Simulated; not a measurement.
# SiC (6H silicon carbide): the structure under pressure, part 4 of 4

The task, for SiC (6H silicon carbide): follow the structure under pressure.

DFT PBEsol, scalar-relativistic, plane waves, PAW.

## 5. Relaxing cell and atoms: 60 GPa

It takes the final geometry of step 4.

Input file input.yaml:

```yaml
crystal:
  lattice:
    - [2.940890059, 0.0, 0.0]
    - [-1.4704450295, 2.5468855008, 0.0]
    - [0.0, 0.0, 14.4204319127]
  atoms:
    - { symbol: Si, position: [0.0, 0.0, 2.79263e-05] }
    - { symbol: C, position: [0.0, 0.0, 0.1253058256] }
    - { symbol: Si, position: [0.3333333333, 0.6666666667, 0.1666256885] }
    - { symbol: C, position: [0.3333333333, 0.6666666667, 0.2916706552] }
    - { symbol: Si, position: [0.6666666667, 0.3333333333, 0.3331589887] }
    - { symbol: C, position: [0.6666666667, 0.3333333333, 0.4582109155] }
    - { symbol: Si, position: [0.0, 0.0, 0.5000279263] }
    - { symbol: C, position: [0.0, 0.0, 0.6253058256] }
    - { symbol: Si, position: [0.6666666667, 0.3333333333, 0.6666256885] }
    - { symbol: C, position: [0.6666666667, 0.3333333333, 0.7916706552] }
    - { symbol: Si, position: [0.3333333333, 0.6666666667, 0.8331589887] }
    - { symbol: C, position: [0.3333333333, 0.6666666667, 0.9582109155] }
scf:
  occupations: { method: fixed }
output:
  forces: true
  stress: true
  eigenvalues: true
  write_density: true
  write_potential: true
  elf: true
  volumetric_format: npy
hamiltonian:
  xc: pbesol
kpoints:
  mp_grid: { grid: [8, 8, 2] }
basis:
  ecutwfc: 600
relax:
  f_tol: 0.002
  max_steps: 60
  cell: { stress_tol: 0.05, p_target: 60.0 }
```

The run is started by

```bash
$ dft run input.yaml --threads 4 --pin off --max-ram 9216MiB --backend cpu --events-out ev --progress --plain --runs-dir out
```

The program printed:

```text
Warning: RAYON_NUM_THREADS=4 ignored (pool sized by the plan → 4); use --threads N
Engine: dft, x86_64-unknown-linux-gnu
Pseudopotentials: kind: paw
Pseudopotential: Si, paw, valence charge 4, recommended cutoff 420 eV (normal), Si.paw
Pseudopotential: C, paw, valence charge 4, recommended cutoff 420 eV (normal), C.paw
Functional definition: PBEsol
  exchange = pbesol_x
  correlation = pbesol_c
Crystal: 12 atoms, lattice volume = 108.011 Å³
Basis set: ecut = 600 eV, 3591 PW (Γ), exchange–correlation on 48×48×240 points (8 copies of the dense FFT grid, shifted against one another)
Bands: 36, of which v1, the nominal top of the filled ones, is band 24 counted from 1 (23 counted from 0)
Symmetry: 12 space group operations
Space group: P63mc (ITA 186), of the structure as read, at distance tolerance 4.8e-5 Å
k-points: 20 of 128
Non-local potential: Si, projectors of the file, l = 0: 2, l = 1: 2, l = 2: 2
Non-local potential: C, projectors of the file, l = 0: 2, l = 1: 2, l = 2: 1
PAW form: soft (Blöchl's): semilocal exchange-correlation on the pseudo side does not see the compensation charge
PAW frozen core: Si, regenerated for the run's functional, and the local potential with it (the file was generated under x = pbe(κ = 0.804, μ = 0.2195149727645171), c = pbe(β = 0.06672455060314922))
PAW frozen core: C, regenerated for the run's functional, and the local potential with it (the file was generated under x = pbe(κ = 0.804, μ = 0.2195149727645171), c = pbe(β = 0.06672455060314922))
PAW one-centre angular grid: Si, 110 points (default); XC on 64 Gauss nodes
PAW one-centre angular grid: C, 110 points (default); XC on 64 Gauss nodes
Initial density: superposition of atomic densities (neutral atoms: chi_scale 0, normalization atom), corrected by the library's trained network
Initial wavefunctions: pseudopotential atomic-orbital guess
Functional: x = pbesol(κ = 0.804, μ = 0.12345679012345678), c = pbesol(β = 0.046)
SCF iter   1: F=—  HF=-5210.500971 eV  |F-HF|=—  |Δ(HF+E_count)|=         —  Δρ=7.35e-3  dr2=6.42e-2  ethr=1.77e-3  ⟨swp⟩=4.9  Hψ=3017  notcnv=0  defer=194
preconditioner: auto → none  [insulator: Δε(μ)=1.807 eV  Ē_g=12.899 eV  n_scr=10 (ndim 8)  ℏωp=24.8 eV  f_vac=0.000  ε∞_Penn≈4.7]
SCF iter   2: F=—  HF=-5210.480553 eV  |F-HF|=—  |Δ(HF+E_count)|=   2.04e-2  Δρ=1.90e-3  dr2=3.25e-3  ethr=1.34e-4  ⟨swp⟩=2.0  Hψ=1272  notcnv=0  defer=200
SCF iter   3: F=—  HF=-5210.480081 eV  |F-HF|=—  |Δ(HF+E_count)|=   4.73e-4  Δρ=8.78e-4  dr2=1.13e-3  ethr=6.77e-6  ⟨swp⟩=2.7  Hψ=1024  notcnv=0  defer=200
SCF iter   4: F=—  HF=-5210.479913 eV  |F-HF|=—  |Δ(HF+E_count)|=   1.68e-4  Δρ=4.54e-4  dr2=2.35e-4  ethr=2.36e-6  ⟨swp⟩=2.2  Hψ=932  notcnv=0  defer=200
SCF iter   5: F=—  HF=-5210.479889 eV  |F-HF|=—  |Δ(HF+E_count)|=   2.36e-5  Δρ=2.22e-4  dr2=5.04e-5  ethr=4.90e-7  ⟨swp⟩=1.9  Hψ=854  notcnv=0  defer=170
SCF iter   6: F=—  HF=-5210.479927 eV  |F-HF|=—  |Δ(HF+E_count)|=   3.72e-5  Δρ=5.74e-5  dr2=3.61e-6  ethr=1.05e-7  ⟨swp⟩=2.5  Hψ=909  notcnv=0  defer=151
SCF iter   7: F=—  HF=-5210.479926 eV  |F-HF|=—  |Δ(HF+E_count)|=   2.35e-7  Δρ=9.54e-6  dr2=1.33e-7  ethr=7.53e-9  ⟨swp⟩=2.1  Hψ=892  notcnv=0  defer=152
SCF iter   8: F=-5210.479926 eV  HF=-5210.479926 eV  |F-HF|=7.77e-10  |Δ(HF+E_count)|=   7.25e-9  Δρ=2.96e-6  dr2=4.37e-9  ethr=2.08e-10  ⟨swp⟩=18.6  Hψ=6174  notcnv=0
SCF 1 converged in 8 iterations: F = -5210.479926 eV  dr2 = 4.37e-9
relax step   1: F+E_penalty+E_count = -5210.47992630 eV  Δ(F+E_penalty+E_count) = +0.000e0 eV  max|allowed force component| = 1.972e-3 eV/Å  Δτ_max = 0.0000 Å  P = +39.987 GPa  Ω = 108.011 Å³  (8 SCF iters, dr2 threshold 1.00e-7 eV, accepted)
Crystal: 12 atoms, lattice volume = 104.448 Å³
Basis set: ecut = 600 eV, 3471 PW (Γ), exchange–correlation on 48×48×240 points (8 copies of the dense FFT grid, shifted against one another)
Initial density: handed on by an earlier stage of this run
Initial wavefunctions: those handed on with the density
iter 1 solved again at ethr=2.46e-4 eV; its pass at ethr=3.10e-3 eV (dr2=1.18e-1 eV) is discarded
SCF iter   1: F=—  HF=-5209.491895 eV  |F-HF|=—  |Δ(HF+E_count)|=         —  Δρ=1.01e-2  dr2=1.19e-1  ethr=2.46e-4  ⟨swp⟩=1.0  Hψ=2687  notcnv=0  defer=179
preconditioner: auto → none  [insulator: Δε(μ)=1.980 eV  Ē_g=13.211 eV  n_scr=10 (ndim 8)  ℏωp=25.2 eV  f_vac=0.000  ε∞_Penn≈4.6]
SCF iter   2: F=—  HF=-5209.452043 eV  |F-HF|=—  |Δ(HF+E_count)|=   3.99e-2  Δρ=1.82e-3  dr2=2.36e-3  ethr=2.46e-4  ⟨swp⟩=2.0  Hψ=1093  notcnv=0  defer=200
SCF iter   3: F=—  HF=-5209.451201 eV  |F-HF|=—  |Δ(HF+E_count)|=   8.42e-4  Δρ=6.16e-4  dr2=3.02e-4  ethr=4.93e-6  ⟨swp⟩=2.0  Hψ=965  notcnv=0  defer=200
SCF iter   4: F=—  HF=-5209.451180 eV  |F-HF|=—  |Δ(HF+E_count)|=   2.04e-5  Δρ=1.74e-4  dr2=1.27e-4  ethr=6.28e-7  ⟨swp⟩=2.4  Hψ=965  notcnv=0  defer=166
SCF iter   5: F=—  HF=-5209.451152 eV  |F-HF|=—  |Δ(HF+E_count)|=   2.86e-5  Δρ=5.80e-5  dr2=1.86e-6  ethr=2.64e-7  ⟨swp⟩=2.0  Hψ=852  notcnv=0  defer=155
SCF iter   6: F=-5209.451152 eV  HF=-5209.451152 eV  |F-HF|=1.10e-8  |Δ(HF+E_count)|=   5.69e-7  Δρ=7.10e-6  dr2=4.43e-8  ethr=2.50e-9  ⟨swp⟩=18.5  Hψ=6896  notcnv=0
SCF 2 converged in 6 iterations: F = -5209.451152 eV  dr2 = 4.43e-8
relax step   2: F+E_penalty+E_count = -5209.45115249 eV  Δ(F+E_penalty+E_count) = +1.029e0 eV  max|allowed force component| = 1.191e-2 eV/Å  Δτ_max = 0.0001 Å  P = +52.918 GPa  Ω = 104.448 Å³  energy of the carried Pulay correction = +5.700e-4 eV  (6 SCF iters, dr2 threshold 1.20e-6 eV, accepted)
Crystal: 12 atoms, lattice volume = 102.595 Å³
Basis set: ecut = 600 eV, 3387 PW (Γ), exchange–correlation on 48×48×240 points (8 copies of the dense FFT grid, shifted against one another)
iter 1 solved again at ethr=7.52e-5 eV; its pass at ethr=3.10e-3 eV (dr2=3.61e-2 eV) is discarded
SCF iter   1: F=—  HF=-5208.808690 eV  |F-HF|=—  |Δ(HF+E_count)|=         —  Δρ=5.51e-3  dr2=3.48e-2  ethr=7.52e-5  ⟨swp⟩=1.0  Hψ=2284  notcnv=0  defer=196
preconditioner: auto → none  [insulator: Δε(μ)=1.925 eV  Ē_g=13.318 eV  n_scr=10 (ndim 8)  ℏωp=25.4 eV  f_vac=0.000  ε∞_Penn≈4.6]
SCF iter   2: F=—  HF=-5208.796786 eV  |F-HF|=—  |Δ(HF+E_count)|=   1.19e-2  Δρ=9.33e-4  dr2=5.84e-4  ethr=7.25e-5  ⟨swp⟩=2.0  Hψ=1097  notcnv=0  defer=200
SCF iter   3: F=—  HF=-5208.796638 eV  |F-HF|=—  |Δ(HF+E_count)|=   1.48e-4  Δρ=3.32e-4  dr2=8.36e-5  ethr=1.22e-6  ⟨swp⟩=2.0  Hψ=923  notcnv=0  defer=200
SCF iter   4: F=—  HF=-5208.796625 eV  |F-HF|=—  |Δ(HF+E_count)|=   1.31e-5  Δρ=1.18e-4  dr2=6.05e-5  ethr=1.74e-7  ⟨swp⟩=2.2  Hψ=965  notcnv=0  defer=200
SCF iter   5: F=-5208.796611 eV  HF=-5208.796611 eV  |F-HF|=1.80e-7  |Δ(HF+E_count)|=   1.39e-5  Δρ=3.19e-5  dr2=4.55e-7  ethr=2.50e-9  ⟨swp⟩=17.4  Hψ=7375  notcnv=0
SCF 3 converged in 5 iterations: F = -5208.796611 eV  dr2 = 4.55e-7
relax step   3: F+E_penalty+E_count = -5208.79661104 eV  Δ(F+E_penalty+E_count) = +6.545e-1 eV  max|allowed force component| = 6.951e-3 eV/Å  Δτ_max = 0.0004 Å  P = +60.419 GPa  Ω = 102.595 Å³  energy of the carried Pulay correction = +8.795e-4 eV  (5 SCF iters, dr2 threshold 1.20e-6 eV, accepted)
Crystal: 12 atoms, lattice volume = 102.697 Å³
Basis set: ecut = 600 eV, 3399 PW (Γ), exchange–correlation on 48×48×240 points (8 copies of the dense FFT grid, shifted against one another)
iter 1 solved again at ethr=2.34e-7 eV; its pass at ethr=3.10e-3 eV (dr2=1.12e-4 eV) is discarded
SCF iter   1: F=—  HF=-5208.834816 eV  |F-HF|=—  |Δ(HF+E_count)|=         —  Δρ=3.13e-4  dr2=1.09e-4  ethr=2.34e-7  ⟨swp⟩=1.0  Hψ=2240  notcnv=0  defer=143
preconditioner: auto → none  [insulator: Δε(μ)=1.864 eV  Ē_g=13.277 eV  n_scr=10 (ndim 8)  ℏωp=25.4 eV  f_vac=0.000  ε∞_Penn≈4.7]
SCF iter   2: F=—  HF=-5208.834816 eV  |F-HF|=—  |Δ(HF+E_count)|=   2.26e-7  Δρ=4.95e-5  dr2=1.80e-6  ethr=2.26e-7  ⟨swp⟩=2.0  Hψ=1057  notcnv=0  defer=143
SCF iter   3: F=-5208.834815 eV  HF=-5208.834815 eV  |F-HF|=1.50e-7  |Δ(HF+E_count)|=   7.23e-7  Δρ=1.65e-5  dr2=2.18e-7  ethr=9.80e-10  ⟨swp⟩=13.8  Hψ=6111  notcnv=0
SCF 4 converged in 3 iterations: F = -5208.834815 eV  dr2 = 2.18e-7
relax step   4: F+E_penalty+E_count = -5208.83481499 eV  Δ(F+E_penalty+E_count) = -3.820e-2 eV  max|allowed force component| = 3.475e-3 eV/Å  Δτ_max = 0.0001 Å  P = +59.993 GPa  Ω = 102.697 Å³  energy of the carried Pulay correction = +8.623e-4 eV  (3 SCF iters, dr2 threshold 4.70e-7 eV, accepted)
Crystal: 12 atoms, lattice volume = 102.695 Å³
iter 1 solved again at ethr=1.27e-9 eV; its pass at ethr=3.10e-3 eV (dr2=6.09e-7 eV) is discarded
SCF iter   1: F=—  HF=-5208.834108 eV  |F-HF|=—  |Δ(HF+E_count)|=         —  Δρ=2.58e-5  dr2=6.18e-7  ethr=1.27e-9  ⟨swp⟩=2.2  Hψ=2489  notcnv=0
preconditioner: auto → none  [insulator: Δε(μ)=1.868 eV  Ē_g=13.279 eV  n_scr=10 (ndim 8)  ℏωp=25.4 eV  f_vac=0.000  ε∞_Penn≈4.7]
SCF iter   2: F=—  HF=-5208.834146 eV  |F-HF|=—  |Δ(HF+E_count)|=   3.73e-5  Δρ=1.00e-5  dr2=1.79e-7  ethr=1.27e-9  ⟨swp⟩=2.1  Hψ=933  notcnv=0
SCF iter   3: F=—  HF=-5208.834146 eV  |F-HF|=—  |Δ(HF+E_count)|=   2.59e-8  Δρ=5.92e-6  dr2=1.09e-7  ethr=3.72e-10  ⟨swp⟩=2.2  Hψ=979  notcnv=0
SCF iter   4: F=—  HF=-5208.834146 eV  |F-HF|=—  |Δ(HF+E_count)|=   2.71e-8  Δρ=1.53e-6  dr2=1.18e-9  ethr=2.27e-10  ⟨swp⟩=2.1  Hψ=870  notcnv=0
SCF iter   5: F=-5208.834146 eV  HF=-5208.834146 eV  |F-HF|=4.64e-11  |Δ(HF+E_count)|=  4.67e-10  Δρ=3.70e-7  dr2=9.02e-11  ethr=1.57e-12  ⟨swp⟩=9.8  Hψ=4531  notcnv=0
SCF 5 converged in 5 iterations: F = -5208.834146 eV  dr2 = 9.02e-11
relax step   5: F+E_penalty+E_count = -5208.83414568 eV  Δ(F+E_penalty+E_count) = +6.693e-4 eV  max|allowed force component| = 5.435e-4 eV/Å  Δτ_max = 0.0001 Å  P = +59.999 GPa  Ω = 102.695 Å³  energy of the carried Pulay correction = +8.626e-4 eV  (5 SCF iters, accepted)
Initial wavefunctions: pseudopotential atomic-orbital guess (no wavefunctions were taken with the density)
iter 1 solved again at ethr=5.32e-8 eV; its pass at ethr=3.10e-3 eV (dr2=2.56e-5 eV) is discarded
SCF iter   1: F=—  HF=-5208.833181 eV  |F-HF|=—  |Δ(HF+E_count)|=         —  Δρ=5.90e-5  dr2=2.66e-7  ethr=5.32e-8  ⟨swp⟩=3.8  Hψ=4898  notcnv=0  defer=200
preconditioner: auto → none  [insulator: Δε(μ)=1.868 eV  Ē_g=13.319 eV  n_scr=10 (ndim 8)  ℏωp=25.4 eV  f_vac=0.000  ε∞_Penn≈4.6]
SCF iter   2: F=—  HF=-5208.833233 eV  |F-HF|=—  |Δ(HF+E_count)|=   5.21e-5  Δρ=2.98e-5  dr2=6.72e-8  ethr=5.53e-10  ⟨swp⟩=2.6  Hψ=1089  notcnv=0  defer=192
SCF iter   3: F=—  HF=-5208.833234 eV  |F-HF|=—  |Δ(HF+E_count)|=   2.69e-7  Δρ=1.61e-6  dr2=4.61e-9  ethr=1.40e-10  ⟨swp⟩=2.0  Hψ=1058  notcnv=0  defer=191
SCF iter   4: F=—  HF=-5208.833234 eV  |F-HF|=—  |Δ(HF+E_count)|=   1.20e-9  Δρ=3.94e-7  dr2=4.35e-10  ethr=9.60e-12  ⟨swp⟩=2.1  Hψ=943  notcnv=0  defer=191
SCF iter   5: F=-5208.833234 eV  HF=-5208.833234 eV  |F-HF|=1.82e-12  |Δ(HF+E_count)|=  9.46e-11  Δρ=1.96e-7  dr2=1.27e-11  ethr=1.00e-12  ⟨swp⟩=16.8  Hψ=5385  notcnv=0
SCF 6 converged in 5 iterations: F = -5208.833234 eV  dr2 = 1.27e-11
relax step   6: F+E_penalty+E_count = -5208.83323374 eV  Δ(F+E_penalty+E_count) = +9.119e-4 eV  max|allowed force component| = 5.471e-4 eV/Å  Δτ_max = 0.0000 Å  P = +60.002 GPa  Ω = 102.695 Å³  stress off target by 2.63e-3 GPa  SCF on the basis re-selected at this cell (its energy is not comparable with the rows above)  (5 SCF iters)
basis re-selected at this cell: Δ(F+E_penalty+E_count) = +9.119e-4 eV, ΔP = +0.003 GPa vs the last step (what re-selecting the basis moved, of the pressure what is left beyond the Pulay correction that the steps carried, after the strain that the cell walked since its last selection, with what the two solves' SCF thresholds leave and, on support functions, any second-order correction that the steps lacked; it is no measure of the basis error at this ecutwfc). This SCF's stress stands 2.63e-3 GPa from its target on what of the cell is left free (relax.cell.stress_tol is 5.00e-2 GPa) and its largest allowed force component is 5.47e-4 eV/Å (relax.f_tol is 2.00e-3 eV/Å): within both
SCF converged after 5 iterations
Free energy (F): -5208.833234 eV
Harris-Foulkes:  -5208.833234 eV  (|F-HF|=1.82e-12)
Internal energy: -5208.833234 eV  (E = F + TS)
E sigma→0 (E₀):  -5208.833234 eV
Fermi energy:    12.025699 eV
--- Per-component energies (eV) ---
  E_band       = 266.530582
  E_kinetic    = 878.840769
  E_local      = -556.851219  (includes V_loc(G=0)·N_el)
  E_nonlocal   = 330.585064
  E_hartree    = 179.664702
  E_xc         = -649.909702
  E_vxc        = -683.143605  (∫ρ·V_xc dr)
  E_paw        = -3572.106156  (= ΣΔE_a)
  E_vpaw       = -62.229825  (= ΣTr[D̂ρ^β])
  E_aug_tail   = 0.000020  (compensation charges beyond the density's cutoff)
  E_ewald      = -1819.372679
  E_core_change = 0.315967  (= ΣΔE_core)
  E_smearing   = -0.000000  (= −TS)
  E_closure    = -0.000000  (closes the sum)
  Σ components = -5208.833234   (vs F -5208.833234, Δ=0.00e0)
--- Forces (eV/Å), atoms counted from 1 ---
  atom   1  Si     0.00000000    -0.00000000     0.00023435
  atom   2  C     -0.00000000     0.00000000    -0.00054729
  atom   3  Si    -0.00000000     0.00000000     0.00012397
  atom   4  C      0.00000000    -0.00000000     0.00010847
  atom   5  Si    -0.00000000     0.00000000    -0.00018037
  atom   6  C      0.00000000    -0.00000000     0.00025993
  atom   7  Si    -0.00000000     0.00000000     0.00023435
  atom   8  C      0.00000000    -0.00000000    -0.00054729
  atom   9  Si     0.00000000    -0.00000000     0.00012397
  atom  10  C     -0.00000000     0.00000000     0.00010847
  atom  11  Si     0.00000000    -0.00000000    -0.00018037
  atom  12  C     -0.00000000     0.00000000     0.00025993
  max |Σ_I F_I| component: 1.89e-6 eV/Å
--- Stress (GPa, compression-positive) ---
       60.001882       0.000000      -0.000000
        0.000000      60.001882      -0.000000
       -0.000000      -0.000000      60.002629
  P = ⅓ Tr σ = 60.0021 GPa (600.021 kbar)
--- Band table (eV; the first three rows and the last of 20) ---
  k-point 0: bands = ["-5.0238", "-4.4195", "-4.3712", "-2.6041", "-2.5744", "-0.6449", "2.2498", "5.1320", "5.1737", "9.4445", "9.4785", "10.8242", "10.8242", "11.0118", "11.0118", "11.1493", "11.1493", "11.6277", "11.6277", "11.7154", "11.7154", "12.0006", "12.0257", "12.0257", "18.8595", "18.9938", "19.4865", "19.8829", "19.8829", "19.9368", "20.2173", "20.2173", "20.2839", "20.4240", "20.5653", "20.5653"]
  k-point 1: bands = ["-4.8661", "-4.8661", "-3.6253", "-3.6253", "-1.3970", "-1.3970", "3.2461", "3.2461", "7.3102", "7.3102", "10.8856", "10.8856", "10.8856", "10.8856", "11.2444", "11.2444", "11.3644", "11.3644", "11.3644", "11.3644", "11.9271", "11.9271", "11.9271", "11.9271", "18.9153", "18.9153", "19.6796", "19.6796", "19.9935", "19.9935", "19.9935", "19.9935", "20.4836", "20.4836", "20.7065", "20.7065"]
  k-point 2: bands = ["-4.7093", "-4.1092", "-4.0598", "-2.3079", "-2.2775", "-0.3832", "2.5536", "5.3489", "5.3935", "9.1984", "9.3153", "9.3487", "9.7893", "9.8640", "10.2493", "10.5618", "10.6433", "10.6569", "10.7400", "11.1328", "11.4023", "11.4549", "11.8295", "11.9308", "17.9926", "18.4484", "18.6135", "19.2961", "19.7954", "20.1281", "20.3642", "20.6833", "20.7097", "20.7490", "20.9140", "20.9369"]
  k-point 19: bands = ["0.0143", "0.0143", "0.4288", "0.4288", "0.8982", "0.8982", "3.4242", "3.4242", "4.2315", "4.2315", "4.6711", "4.6711", "5.6408", "5.6408", "6.0981", "6.0981", "7.2408", "7.2408", "8.3012", "8.3012", "9.0341", "9.0341", "9.8586", "9.8586", "15.6564", "15.6564", "16.5227", "16.5227", "18.4606", "18.4606", "19.8047", "19.8047", "21.3002", "21.3002", "22.2064", "22.2064"]
--- Relaxed structure (5 steps of the walk, 5 accepted, 1 SCFs on fresh bases) ---
  F+E_penalty+E_count = -5208.83323374 eV   max|allowed force component| = 5.471e-4 eV/Å   (the final SCF, on the basis selected at the relaxed cell)
  cell:  # Å, volume = 102.6953 Å³
    - [2.892159958609501, -1.5857541330912227e-33, -1.2686033064729783e-33]
    - [-1.4460799793047505, 2.504683995963979, 1.114957830431098e-33]
    - [-7.775625422202932e-33, 9.719531777753664e-33, 14.176707564301458]
  atoms:
    - { symbol: Si, position: [-1.8033465790190373e-33, -2.398803466458164e-33, 4.432570347038514e-5] }
    - { symbol: C, position: [-4.93352218327639e-33, -1.1977213104855033e-32, 0.125319270219459] }
    - { symbol: Si, position: [0.3333333333333333, 0.6666666666666666, 0.16659051403699773] }
    - { symbol: C, position: [0.3333333333333333, 0.6666666666666666, 0.29167339005453263] }
    - { symbol: Si, position: [0.6666666666666666, 0.3333333333333333, 0.33314212412590943] }
    - { symbol: C, position: [0.6666666666666666, 0.3333333333333333, 0.4582303756596308] }
    - { symbol: Si, position: [1.395564096897046e-33, 2.3399886704329202e-33, 0.5000443257034705] }
    - { symbol: C, position: [6.870704362335942e-33, 1.1893191967676117e-32, 0.6253192702194591] }
    - { symbol: Si, position: [0.6666666666666666, 0.3333333333333333, 0.6665905140369977] }
    - { symbol: C, position: [0.6666666666666666, 0.3333333333333333, 0.7916733900545327] }
    - { symbol: Si, position: [0.3333333333333333, 0.6666666666666666, 0.8331421241259095] }
    - { symbol: C, position: [0.3333333333333333, 0.6666666666666666, 0.9582303756596308] }
```

It took 14 s on 4 threads of Intel Xeon Platinum 8488C (Sapphire Rapids), shared host; peak memory 0.59 GiB.

Relaxation path:

| step | energy from step 1 (eV/cell) | largest force component (eV/Å) | pressure (GPa) | volume (Å³) |
| --- | --- | --- | --- | --- |
| 1 | 0.0000 | 0.0020 | 39.99 | 108.01 |
| 2 | 1.0288 | 0.0119 | 52.92 | 104.45 |
| 3 | 1.6833 | 0.0070 | 60.42 | 102.60 |
| 4 | 1.6451 | 0.0035 | 59.99 | 102.70 |
| 5 | 1.6458 | 0.0005 | 60.00 | 102.70 |
| 6 | 1.6467 | 0.0005 | 60.00 | 102.70 |

Step 1 is the start. Step 6 repeats the geometry before it on a plane-wave basis chosen anew for that cell, so its energy need not be comparable with the rows above.

«Before» is this run's own start.

|  | before | after | change |
| --- | --- | --- | --- |
| a (Å) | 2.941 | 2.892 | -1.7 % |
| b (Å) | 2.941 | 2.892 | -1.7 % |
| c (Å) | 14.420 | 14.177 | -1.7 % |
| volume (Å³/atom) | 9.00 | 8.56 | -4.9 % |
| shortest distance (Å) | 1.799 | 1.769 | -1.7 % |
| space group (0.01 Å) | P6_3mc | P6_3mc | same |

Forces and stress were held to the start's 12 operations: a distortion of lower symmetry was not tested.

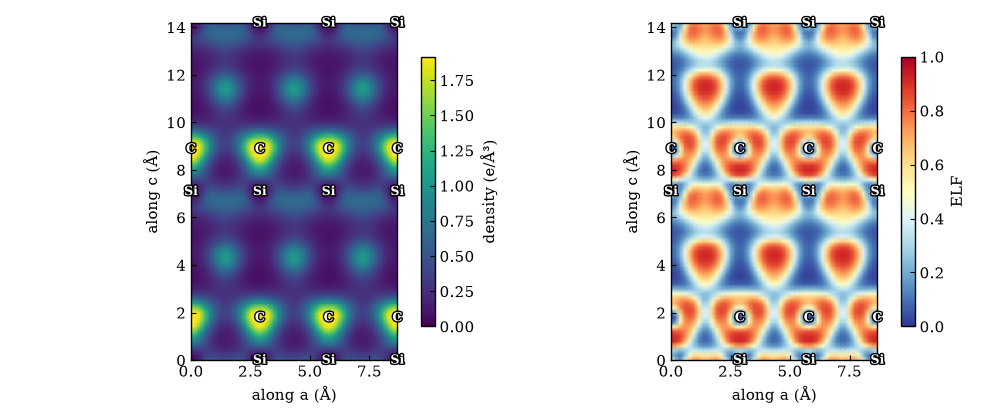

Density (left) and ELF (right) in a lattice plane of the grid's cell (edges 2.89 and 14.18 Å, at 0.000 of the third edge), which holds Si and C. Only atoms in the plane are labelled. Both are smooth fields of the valence electrons: close to the nuclei they are not physical.

The highest ELF values outside the cores: 0.93 on the Si–C line, 0.9 Å from Si.

## 6. Results

What follows sums up all 4 parts.

| step | volume (Å³/atom) | pressure (GPa) | energy above the lowest (meV/atom) | gap on the mesh (eV) | time |
| --- | --- | --- | --- | --- | --- |
| 2 | 10.33 | 0.0 | 0.0 | 1.92 | 13 s |
| 3 | 9.56 | 20.0 | 45.1 | 1.90 | 12 s |
| 4 | 9.00 | 40.0 | 149.0 | 1.88 | 11 s |
| 5 | 8.56 | 60.0 | 286.2 | 1.87 | 14 s |

| quantity | value |
| --- | --- |
| relaxed cell, step 2 | a = 3.079 Å, b = 3.079 Å, c = 15.106 Å, α = 90.00°, β = 90.00°, γ = 120.00° |

In words: From 20 to 60 GPa the volume falls by 10.5 %, and the gap on the mesh goes from 1.90 eV to 1.87 eV. The space group stays P6_3mc, which the runs' symmetry holds. Measured lattice constant a of SiC: 3.0806 Å (300 K; a printed reference work, textbook). This calculation gives 3.079 Å (-0.1 %). Against the measured lattice constant c of SiC, 15.1173 Å (300 K; a printed reference work, textbook), the calculated 15.106 Å is off by -0.1 %. That is the cell relaxed with PBEsol, without thermal expansion or zero-point motion.

These are semilocal Kohn-Sham gaps, which aren't the measured quantity. Such gaps usually fall short of the measured ones.
